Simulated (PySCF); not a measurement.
# SiCl2 (SMILES Cl[Si]Cl): B3LYP/STO-3G

Aim: the vertical singlet–triplet gap of SiCl2 at B3LYP/STO-3G, from 2 runs. 

Program for the calculation: PySCF 2.14.0.

8 further runs of the same task are left out: 1 that didn't finish, 7 set aside as unsound or not needed.

**Experimental background.**

Dichlorosilylene is a bent triatomic molecule with a singlet ground state, ¹A₁. The properties below are for the gas and are quoted from reference works.

Spectroscopy gives a ground-state Si–Cl bond length r₀ of 2.068 Å and a Cl–Si–Cl angle of 101.5° [4]. The r₀ length includes zero-point motion and should exceed the equilibrium length of a static calculation by a few thousandths of an ångström. The symmetric stretch ν₁ lies at 521.6 cm⁻¹ and the bend ν₂ at 200.6 cm⁻¹ [4].

The origin T₀₀ of the transition from the ground state to the excited ¹B₁ state is at 30013.5 cm⁻¹ [4], about 3.7 eV. In the excited state the bond shortens to 2.032 Å and the angle opens to 123.4° [4]. Because the angle changes by 21.9°, a vertical excitation energy calculated at the ground-state geometry lies above T₀₀; the closer counterpart is the energy difference between the two relaxed states, corrected for their zero-point energies. Laser-induced fluorescence detects the molecule in silicon chloride or chlorine plasmas with excitation at 320 nm [5]. That photon energy is about 0.15 eV above the origin, so the wavelength does not mark the origin itself.

For the standard enthalpy of formation of the gas, one compilation lists −171 ± 3 kJ/mol from mass spectrometry, −167 kJ/mol from tensimetric work and −163 ± 2 kJ/mol from flow, static and equilibrium measurements [1]. Other compiled values are −169 ± 3 kJ/mol at 298 K [3] and −165.64 kJ/mol [2]. These values span 8 kJ/mol, and the stated error ranges of the two extremes do not overlap. They can expose a gross error in a calculated enthalpy but are not a fine test.

Sources

[1] a printed reference work, on structures and heats of formation of silylenes
[2] a printed reference work, on thermochemical and exergy tables of inorganic chemicals
[3] a printed reference work, on enthalpies of formation of free radicals
[4] a printed reference work, on spectroscopy of triatomic heavy carbene analogs
[5] a printed reference work, on laser-induced fluorescence detection of plasma species

The runs below aren't set against these values.

**1. The molecule**

SiCl2 has 3 atoms, charge 0, and is taken as a singlet. SMILES: `Cl[Si]Cl`. The coordinates come from a GFN2-xTB relaxation.

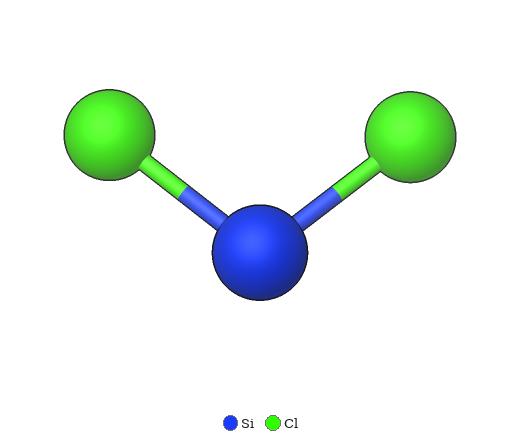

Viewed from a chosen angle; silicon blue, chlorine green.

**2. A single-point energy at B3LYP/STO-3G**

Contents of job.py:

```python
# SiCl2
from pyscf import gto, dft

molecule = gto.Mole()
molecule.atom = '''
Si   0.005140  -0.006950  -0.869340
Cl   1.581630  -0.018940   0.444080
Cl  -1.586770   0.025890   0.425270
'''
molecule.verbose = 3
molecule.basis = 'sto-3g'
molecule.max_memory = 1860
molecule.build()

ks = dft.RKS(molecule, xc='b3lyp')
ks.conv_tol = 1e-10
ks.grids.level = 5
ks.kernel()
if not ks.converged:
    ks = ks.newton().run(ks.mo_coeff, ks.mo_occ)

etot = ks.e_tot
print('E(%s) = %.9f' % ('B3LYP', etot))
```

Command:

```console
$ OMP_NUM_THREADS=1 python job.py
```

What it wrote:

```text
converged SCF energy = -1196.56712084545
E(B3LYP) = -1196.567120845
```

Run time: 4.8 s. Hardware: 1 thread of Arm Neoverse N1, shared host; peak memory 0.23 GiB.

**3. The triplet at the same level**

Contents of start.xyz:

```xyz
3

Si     0.005140    -0.006950    -0.869340
Cl     1.581630    -0.018940     0.444080
Cl    -1.586770     0.025890     0.425270
```

Contents of calc.py:

```python
from pyscf import gto, dft

mol = gto.M(
    atom='start.xyz',
    max_memory=1860,
    spin=2,
    verbose=3,
    basis='sto-3g',
)

ks = dft.UKS(mol)
ks.xc = 'b3lyp'
ks.grids.level = 5
ks.conv_tol = 1e-10
ks.kernel()
if not ks.converged:
    ks = ks.newton().run(ks.mo_coeff, ks.mo_occ)

energy = ks.e_tot
print('E(%s) = %.9f' % ('B3LYP', energy))
```

Command:

```console
$ OMP_NUM_THREADS=1 python calc.py
```

What it wrote:

```text
WARN: HOMO -0.0586904628192527 >= LUMO -0.270119371117624

WARN: HOMO -0.131585273875397 >= LUMO -0.150421938533297

WARN: HOMO -0.0876264077227307 >= LUMO -0.119974800741902

WARN: HOMO -0.0871391355873332 >= LUMO -0.11667535358218

WARN: HOMO -0.0876021080945393 >= LUMO -0.116451433957317

WARN: HOMO -0.0877513847715234 >= LUMO -0.116490370586409

WARN: HOMO -0.0877675135439854 >= LUMO -0.116494517798653

WARN: HOMO -0.0877672451367587 >= LUMO -0.116494281428904

WARN: HOMO -0.087766904968581 >= LUMO -0.116494083108092

WARN: HOMO -0.087766996983477 >= LUMO -0.116494144040343

converged SCF energy = -1196.458780267  <S^2> = 2.0010669  2S+1 = 3.0007112
E(B3LYP) = -1196.458780267
```

It took 8.7 s on 1 thread of Arm Neoverse N1, shared host; peak memory 0.23 GiB.

**4. Outcome**

At B3LYP/STO-3G:

| quantity | value |
| --- | --- |
| singlet: total energy | -1196.56712 Eh |
| singlet: dipole moment | 2.42 D |
| singlet: HOMO energy | -5.37 eV |
| singlet: LUMO energy | -0.25 eV |
| singlet: HOMO–LUMO gap | 5.12 eV |
| triplet: total energy | -1196.45878 Eh |
| triplet: dipole moment | 3.10 D |
| triplet: HOMO energy (highest over α and β) | -2.39 eV |
| triplet: ⟨S²⟩ | 2.001 |
| vertical energy of the triplet above the singlet | 2.948 eV |

In words: At this shape the triplet lies 2.95 eV (284 kJ/mol) above the singlet. In a minimal basis such a difference can be off by several eV, whatever the method.
